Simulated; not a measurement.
**K (bcc): from the first guess to the electronic structure**

Task: find the zero-pressure cell of K (bcc) and describe its electrons.

Computed with an electronic-structure code (DFT r²SCAN, scalar-relativistic, plane waves, PAW (the target; the first runs use scalar-relativistic PBE), unless a step's input says otherwise).

**The experiment to reproduce.**

From a printed reference work, data compilation, for a bulk crystal of K at 293.15 K: lattice constant a 5.334 Å.

The runs below are set against these values where they give the same quantity.

**1. The structure to begin with**

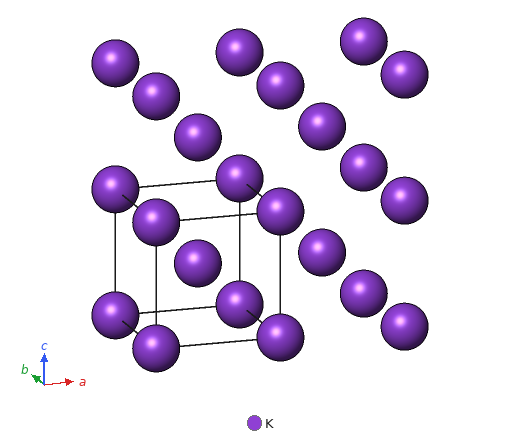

Start, viewed slightly off an axis; potassium purple. 2×1×2 cells are drawn. Atoms on the faces are drawn again on the opposite ones. The cell drawn here is the conventional one.

As a file:

```xyz
1
Lattice="-2.6150 2.6150 2.6150 2.6150 -2.6150 2.6150 2.6150 2.6150 -2.6150" Properties=species:S:1:pos:R:3 pbc="T T T"
K     0.0000    0.0000    0.0000
```

**2. At the starting volume (PBE, 6×6×6 mesh)**

Contents of input.yaml:

```yaml
crystal:
  lattice:
    - [-2.615, 2.615, 2.615]
    - [2.615, -2.615, 2.615]
    - [2.615, 2.615, -2.615]
  atoms:
    - { symbol: K, position: [0.0, 0.0, 0.0] }
basis:
  ecutwfc: 420
  ecutrho_ratio: 4
kpoints:
  mp_grid: { grid: [6, 6, 6] }
hamiltonian:
  xc: pbe
scf:
  occupations: { method: gaussian, width: 0.05 }
output:
  forces: true
  stress: true
  eigenvalues: true
```

Standard output, shortened:

```text
Warning: RAYON_NUM_THREADS=8 ignored (pool sized by the plan → 8); use --threads N
[...]
Pseudopotentials: kind: paw
Pseudopotential: K, paw, valence charge 9, recommended cutoff 420 eV (normal), K.paw
Functional definition: PBE
[...]
Crystal: 1 atoms, lattice volume = 71.528 Å³
Basis set: ecut = 420 eV, 1433 PW (Γ), exchange–correlation on 64×64×64 points (8 copies of the dense FFT grid, shifted against one another)
Bands: 9, of which v1, the nominal top of the filled ones, is band 5 counted from 1 (4 counted from 0)
Symmetry: 48 space group operations
Space group: Im-3m (ITA 229), of the structure as read, at distance tolerance 4.2e-5 Å
k-points: 16 of 216
[...]
SCF iter   1: F=—  HF=-1537.762377 eV  |F-HF|=—  |Δ(HF+E_count)|=         —  Δρ=3.07e-4  dr2=3.57e-5  ethr=1.77e-3  ⟨swp⟩=5.4  Hψ=1072  notcnv=0
[...]
SCF iter   6: F=-1537.762290 eV  HF=-1537.762290 eV  |F-HF|=5.11e-9  |Δ(HF+E_count)|=   2.58e-7  Δρ=3.32e-6  dr2=6.68e-9  ethr=1.11e-9  ⟨swp⟩=3.8  Hψ=622  notcnv=0
[...]
SCF converged after 6 iterations
Free energy (F): -1537.762290 eV
[...]
E sigma→0 (E₀):  -1537.759195 eV
Entropy (-TS):   -0.006192 eV (-6.192 meV/atom)
Fermi energy:    1.903080 eV
[...]
--- Forces (eV/Å), atoms counted from 1 ---
  atom   1  K     -0.00000000    -0.00000000     0.00000000
[...]
--- Stress (GPa, compression-positive) ---
        0.145286      -0.000000      -0.000000
       -0.000000       0.145286       0.000000
        0.000000       0.000000       0.145286
  P = ⅓ Tr σ = 0.1453 GPa (1.453 kbar)
--- Band table (eV; the first three rows and the last of 16) ---
  k-point 0: bands = ["-30.2350", "-13.6834", "-13.6834", "-13.6834", "-0.3200", "6.1868", "6.1868", "6.1868", "7.1014"]
[...]
```

Wall time 0.37 s (8 threads of an x86-64 CPU, shared host); peak memory 0.4 GiB.

This gives: volume 71.528 Å³/atom, pressure 0.15 GPa, a metal on this mesh.

**3. Volume 71.814 Å³/atom (PBE, 6×6×6 mesh)**

Edit input.yaml of step 2 so:

```diff
@@ -2,5 +2,5 @@
   lattice:
-    - [-2.615, 2.615, 2.615]
-    - [2.615, -2.615, 2.615]
-    - [2.615, 2.615, -2.615]
+    - [-2.6184820281, 2.6184820281, 2.6184820281]
+    - [2.6184820281, -2.6184820281, 2.6184820281]
+    - [2.6184820281, 2.6184820281, -2.6184820281]
   atoms:
```

Standard output, shortened:

```text
Warning: RAYON_NUM_THREADS=8 ignored (pool sized by the plan → 8); use --threads N
[...]
[... 3 set-up lines as earlier in the session ...]
[...]
Crystal: 1 atoms, lattice volume = 71.814 Å³
Basis set: ecut = 420 eV, 1433 PW (Γ), exchange–correlation on 64×64×64 points (8 copies of the dense FFT grid, shifted against one another)
Bands: 9, of which v1, the nominal top of the filled ones, is band 5 counted from 1 (4 counted from 0)
[... 2 set-up lines as earlier in the session ...]
k-points: 16 of 216
[...]
SCF iter   1: F=—  HF=-1537.762646 eV  |F-HF|=—  |Δ(HF+E_count)|=         —  Δρ=3.04e-4  dr2=3.83e-5  ethr=1.77e-3  ⟨swp⟩=5.4  Hψ=1064  notcnv=0
[...]
SCF iter   6: F=-1537.762536 eV  HF=-1537.762536 eV  |F-HF|=1.20e-9  |Δ(HF+E_count)|=   2.06e-8  Δρ=1.47e-6  dr2=1.35e-9  ethr=4.52e-10  ⟨swp⟩=3.6  Hψ=608  notcnv=0
[...]
SCF converged after 6 iterations
Free energy (F): -1537.762536 eV
[...]
E sigma→0 (E₀):  -1537.759440 eV
Entropy (-TS):   -0.006192 eV (-6.192 meV/atom)
Fermi energy:    1.886266 eV
[...]
--- Forces (eV/Å), atoms counted from 1 ---
  atom   1  K     -0.00000000     0.00000000     0.00000000
[...]
--- Stress (GPa, compression-positive) ---
        0.129198      -0.000000       0.000000
       -0.000000       0.129198      -0.000000
        0.000000       0.000000       0.129198
  P = ⅓ Tr σ = 0.1292 GPa (1.292 kbar)
--- Band table (eV; the first three rows and the last of 16) ---
  k-point 0: bands = ["-30.2541", "-13.7028", "-13.7028", "-13.7028", "-0.3310", "6.1662", "6.1662", "6.1662", "7.0783"]
[...]
```

Run time: 0.38 s. Hardware: 8 threads of an x86-64 CPU, shared host; peak memory 0.41 GiB.

Read off: volume 71.814 Å³/atom, pressure 0.13 GPa, no gap.

**4. Next volume: 74.369 Å³/atom (PBE, 6×6×6 mesh)**

Edit input.yaml of step 3 so:

```diff
@@ -2,5 +2,5 @@
   lattice:
-    - [-2.6184820281, 2.6184820281, 2.6184820281]
-    - [2.6184820281, -2.6184820281, 2.6184820281]
-    - [2.6184820281, 2.6184820281, -2.6184820281]
+    - [-2.6491741397, 2.6491741397, 2.6491741397]
+    - [2.6491741397, -2.6491741397, 2.6491741397]
+    - [2.6491741397, 2.6491741397, -2.6491741397]
   atoms:
```

Standard output, shortened:

```text
Warning: RAYON_NUM_THREADS=8 ignored (pool sized by the plan → 8); use --threads N
[...]
[... 3 set-up lines as earlier in the session ...]
[...]
Crystal: 1 atoms, lattice volume = 74.369 Å³
Basis set: ecut = 420 eV, 1481 PW (Γ), exchange–correlation on 64×64×64 points (8 copies of the dense FFT grid, shifted against one another)
Bands: 9, of which v1, the nominal top of the filled ones, is band 5 counted from 1 (4 counted from 0)
[... 2 set-up lines as earlier in the session ...]
k-points: 16 of 216
[...]
SCF iter   1: F=—  HF=-1537.763565 eV  |F-HF|=—  |Δ(HF+E_count)|=         —  Δρ=3.25e-4  dr2=4.55e-5  ethr=1.77e-3  ⟨swp⟩=5.4  Hψ=1077  notcnv=0
[...]
SCF iter   6: F=-1537.763522 eV  HF=-1537.763522 eV  |F-HF|=1.94e-9  |Δ(HF+E_count)|=   1.60e-8  Δρ=1.90e-6  dr2=2.28e-9  ethr=4.12e-10  ⟨swp⟩=3.2  Hψ=587  notcnv=0
[...]
SCF converged after 6 iterations
Free energy (F): -1537.763522 eV
[...]
E sigma→0 (E₀):  -1537.760426 eV
Entropy (-TS):   -0.006192 eV (-6.192 meV/atom)
Fermi energy:    1.742180 eV
[...]
--- Forces (eV/Å), atoms counted from 1 ---
  atom   1  K     -0.00000000     0.00000000     0.00000000
[...]
--- Stress (GPa, compression-positive) ---
       -0.001819       0.000000      -0.000000
       -0.000000      -0.001819      -0.000000
        0.000000      -0.000000      -0.001819
  P = ⅓ Tr σ = -0.0018 GPa (-0.018 kbar)
--- Band table (eV; the first three rows and the last of 16) ---
  k-point 0: bands = ["-30.4185", "-13.8697", "-13.8697", "-13.8697", "-0.4247", "5.9883", "5.9883", "5.9883", "6.8794"]
[...]
```

Wall time 0.39 s (8 threads of an x86-64 CPU, shared host); peak memory 0.4 GiB.

Read off: volume 74.369 Å³/atom, pressure 0.00 GPa, metallic.

**5. First run at r²SCAN**

Edit input.yaml of step 4 so:

```diff
@@ -8,8 +8,8 @@
 basis:
-  ecutwfc: 420
+  ecutwfc: 500
   ecutrho_ratio: 4
 kpoints:
-  mp_grid: { grid: [6, 6, 6] }
+  mp_grid: { grid: [12, 12, 12] }
 hamiltonian:
-  xc: pbe
+  xc: r2scan
 scf:
```

Standard output, shortened:

```text
Warning: RAYON_NUM_THREADS=8 ignored (pool sized by the plan → 8); use --threads N
[...]
[... 1 set-up line as earlier in the session ...]
Pseudopotential: K, paw, valence charge 9, recommended cutoff 500 eV (meta_gga), K.paw
Functional definition: r2SCAN
[...]
Crystal: 1 atoms, lattice volume = 74.369 Å³
Basis set: ecut = 500 eV, 1865 PW (Γ), exchange–correlation on 144×144×144 points (64 copies of the dense FFT grid, shifted against one another)
Bands: 9, of which v1, the nominal top of the filled ones, is band 5 counted from 1 (4 counted from 0)
[... 2 set-up lines as earlier in the session ...]
k-points: 72 of 1728
[...]
SCF iter   1: F=—  HF=-1542.476416 eV  |F-HF|=—  |Δ(HF+E_count)|=         —  Δρ=2.22e-3  dr2=1.43e-3  dr2_τ=1.35e-4  ethr=1.77e-3  ⟨swp⟩=5.7  Hψ=5068  notcnv=0
[...]
SCF iter   6: F=-1542.477157 eV  HF=-1542.477157 eV  |F-HF|=3.62e-10  |Δ(HF+E_count)|=  3.31e-10  Δρ=6.85e-7  dr2=3.92e-10  dr2_τ=3.50e-11  ethr=8.83e-11  ⟨swp⟩=3.9  Hψ=2680  notcnv=0
[...]
SCF converged after 6 iterations
Free energy (F): -1542.477157 eV
[...]
E sigma→0 (E₀):  -1542.476396 eV
Entropy (-TS):   -0.001523 eV (-1.523 meV/atom)
Fermi energy:    1.745082 eV
[...]
--- Forces (eV/Å), atoms counted from 1 ---
  atom   1  K     -0.00000000     0.00000000    -0.00000000
[...]
--- Stress (GPa, compression-positive) ---
        0.100768       0.000000       0.000000
        0.000000       0.100768      -0.000000
        0.000000      -0.000000       0.100768
  P = ⅓ Tr σ = 0.1008 GPa (1.008 kbar)
--- Band table (eV; the first three rows and the last of 72) ---
  k-point 0: bands = ["-31.8206", "-14.4932", "-14.4932", "-14.4932", "-0.5204", "6.5100", "6.5100", "6.5100", "7.4530"]
[...]
```

It took 1.2 s on 8 threads of an x86-64 CPU, shared host; peak memory 0.67 GiB.

Result: volume 74.369 Å³/atom, pressure 0.10 GPa, metallic.

**6. Stepping to 74.666 Å³/atom**

Edit input.yaml of step 5 so:

```diff
@@ -2,5 +2,5 @@
   lattice:
-    - [-2.6491741397, 2.6491741397, 2.6491741397]
-    - [2.6491741397, -2.6491741397, 2.6491741397]
-    - [2.6491741397, 2.6491741397, -2.6491741397]
+    - [-2.6527016727, 2.6527016727, 2.6527016727]
+    - [2.6527016727, -2.6527016727, 2.6527016727]
+    - [2.6527016727, 2.6527016727, -2.6527016727]
   atoms:
```

Standard output, shortened:

```text
Warning: RAYON_NUM_THREADS=8 ignored (pool sized by the plan → 8); use --threads N
[...]
[... 3 set-up lines as earlier in the session ...]
[...]
Crystal: 1 atoms, lattice volume = 74.666 Å³
Basis set: ecut = 500 eV, 1865 PW (Γ), exchange–correlation on 144×144×144 points (64 copies of the dense FFT grid, shifted against one another)
Bands: 9, of which v1, the nominal top of the filled ones, is band 5 counted from 1 (4 counted from 0)
[... 2 set-up lines as earlier in the session ...]
k-points: 72 of 1728
[...]
SCF iter   1: F=—  HF=-1542.476721 eV  |F-HF|=—  |Δ(HF+E_count)|=         —  Δρ=2.23e-3  dr2=1.46e-3  dr2_τ=1.37e-4  ethr=1.77e-3  ⟨swp⟩=5.7  Hψ=5069  notcnv=0
[...]
SCF iter   6: F=-1542.477331 eV  HF=-1542.477331 eV  |F-HF|=8.19e-10  |Δ(HF+E_count)|=  9.85e-11  Δρ=1.09e-6  dr2=1.00e-9  dr2_τ=8.49e-11  ethr=1.55e-10  ⟨swp⟩=3.8  Hψ=2711  notcnv=0
[...]
SCF converged after 6 iterations
Free energy (F): -1542.477331 eV
[...]
E sigma→0 (E₀):  -1542.476568 eV
Entropy (-TS):   -0.001526 eV (-1.526 meV/atom)
Fermi energy:    1.729033 eV
[...]
--- Forces (eV/Å), atoms counted from 1 ---
  atom   1  K     -0.00000000    -0.00000000    -0.00000000
[...]
--- Stress (GPa, compression-positive) ---
        0.085675       0.000000       0.000000
        0.000000       0.085675      -0.000000
       -0.000000       0.000000       0.085675
  P = ⅓ Tr σ = 0.0857 GPa (0.857 kbar)
--- Band table (eV; the first three rows and the last of 72) ---
  k-point 0: bands = ["-31.8393", "-14.5121", "-14.5121", "-14.5121", "-0.5309", "6.4899", "6.4899", "6.4899", "7.4308"]
[...]
```

Wall time 1.2 s (8 threads of an x86-64 CPU, shared host); peak memory 0.67 GiB.

This gives: volume 74.666 Å³/atom, pressure 0.09 GPa, metallic.

**7. Volume 76.490 Å³/atom**

Edit input.yaml of step 6 so:

```diff
@@ -2,5 +2,5 @@
   lattice:
-    - [-2.6527016727, 2.6527016727, 2.6527016727]
-    - [2.6527016727, -2.6527016727, 2.6527016727]
-    - [2.6527016727, 2.6527016727, -2.6527016727]
+    - [-2.6741246914, 2.6741246914, 2.6741246914]
+    - [2.6741246914, -2.6741246914, 2.6741246914]
+    - [2.6741246914, 2.6741246914, -2.6741246914]
   atoms:
```

Standard output, shortened:

```text
Warning: RAYON_NUM_THREADS=8 ignored (pool sized by the plan → 8); use --threads N
[...]
[... 3 set-up lines as earlier in the session ...]
[...]
Crystal: 1 atoms, lattice volume = 76.490 Å³
Basis set: ecut = 500 eV, 1961 PW (Γ), exchange–correlation on 144×144×144 points (64 copies of the dense FFT grid, shifted against one another)
Bands: 9, of which v1, the nominal top of the filled ones, is band 5 counted from 1 (4 counted from 0)
[... 2 set-up lines as earlier in the session ...]
k-points: 72 of 1728
[...]
SCF iter   1: F=—  HF=-1542.477405 eV  |F-HF|=—  |Δ(HF+E_count)|=         —  Δρ=2.20e-3  dr2=1.46e-3  dr2_τ=1.33e-4  ethr=1.77e-3  ⟨swp⟩=5.8  Hψ=5062  notcnv=0
[...]
SCF iter   6: F=-1542.477803 eV  HF=-1542.477803 eV  |F-HF|=7.09e-10  |Δ(HF+E_count)|=   1.80e-9  Δρ=9.97e-7  dr2=8.49e-10  dr2_τ=7.23e-11  ethr=1.46e-10  ⟨swp⟩=3.9  Hψ=2723  notcnv=0
[...]
SCF converged after 6 iterations
Free energy (F): -1542.477803 eV
[...]
E sigma→0 (E₀):  -1542.477032 eV
Entropy (-TS):   -0.001541 eV (-1.541 meV/atom)
Fermi energy:    1.633603 eV
[...]
--- Forces (eV/Å), atoms counted from 1 ---
  atom   1  K     -0.00000000    -0.00000000    -0.00000000
[...]
--- Stress (GPa, compression-positive) ---
       -0.001049       0.000000       0.000000
       -0.000000      -0.001049       0.000000
        0.000000      -0.000000      -0.001049
  P = ⅓ Tr σ = -0.0010 GPa (-0.010 kbar)
--- Band table (eV; the first three rows and the last of 72) ---
  k-point 0: bands = ["-31.9511", "-14.6254", "-14.6254", "-14.6254", "-0.5929", "6.3694", "6.3694", "6.3694", "7.2974"]
[...]
```

Wall time 1.1 s (8 threads of an x86-64 CPU, shared host); peak memory 0.68 GiB.

Read off: volume 76.490 Å³/atom, pressure 0.00 GPa, a metal on this mesh.

**8. The volume search in one table**

```
step   level      mesh  relaxed  volume (Å³/atom)  pressure (GPa)
   2     PBE     6×6×6  nothing            71.528            0.15
   3     PBE     6×6×6  nothing            71.814            0.13
   4     PBE     6×6×6  nothing            74.369            0.00
   5  r²SCAN  12×12×12  nothing            74.369            0.10
   6  r²SCAN  12×12×12  nothing            74.666            0.09
   7  r²SCAN  12×12×12  nothing            76.490            0.00
```

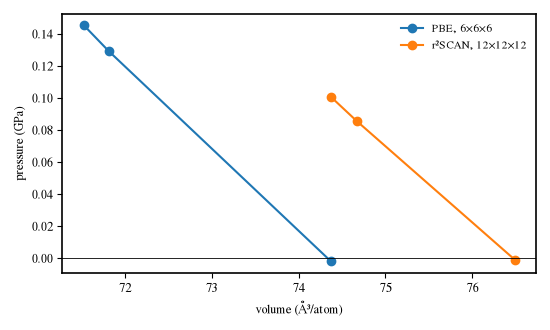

Pressure against volume, run by run.

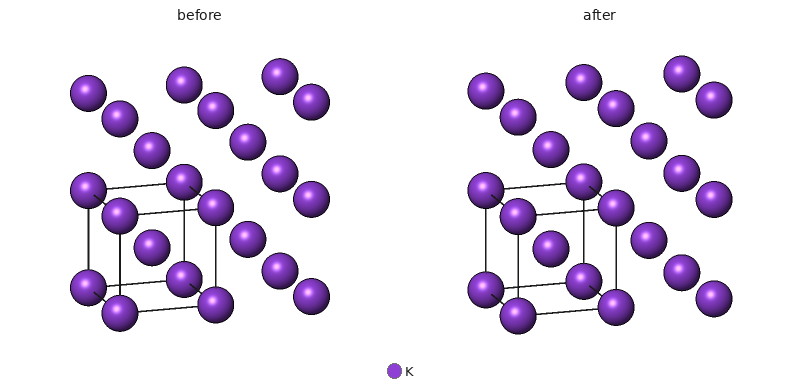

Before and after, drawn at the same scale. Drawn in the start's conventional cell.

The cell before and after:

| cell as typed | before | after | change |
| --- | --- | --- | --- |
| a (Å) | 4.529 | 4.632 | +2.3 % |
| b (Å) | 4.529 | 4.632 | +2.3 % |
| c (Å) | 4.529 | 4.632 | +2.3 % |
| volume (Å³/atom) | 71.528 | 76.490 | +6.9 % |
| shortest distance (Å) | 4.529 | 4.632 | +2.3 % |
| space group | Im-3m | Im-3m | same |

[end of part 1 of 2]
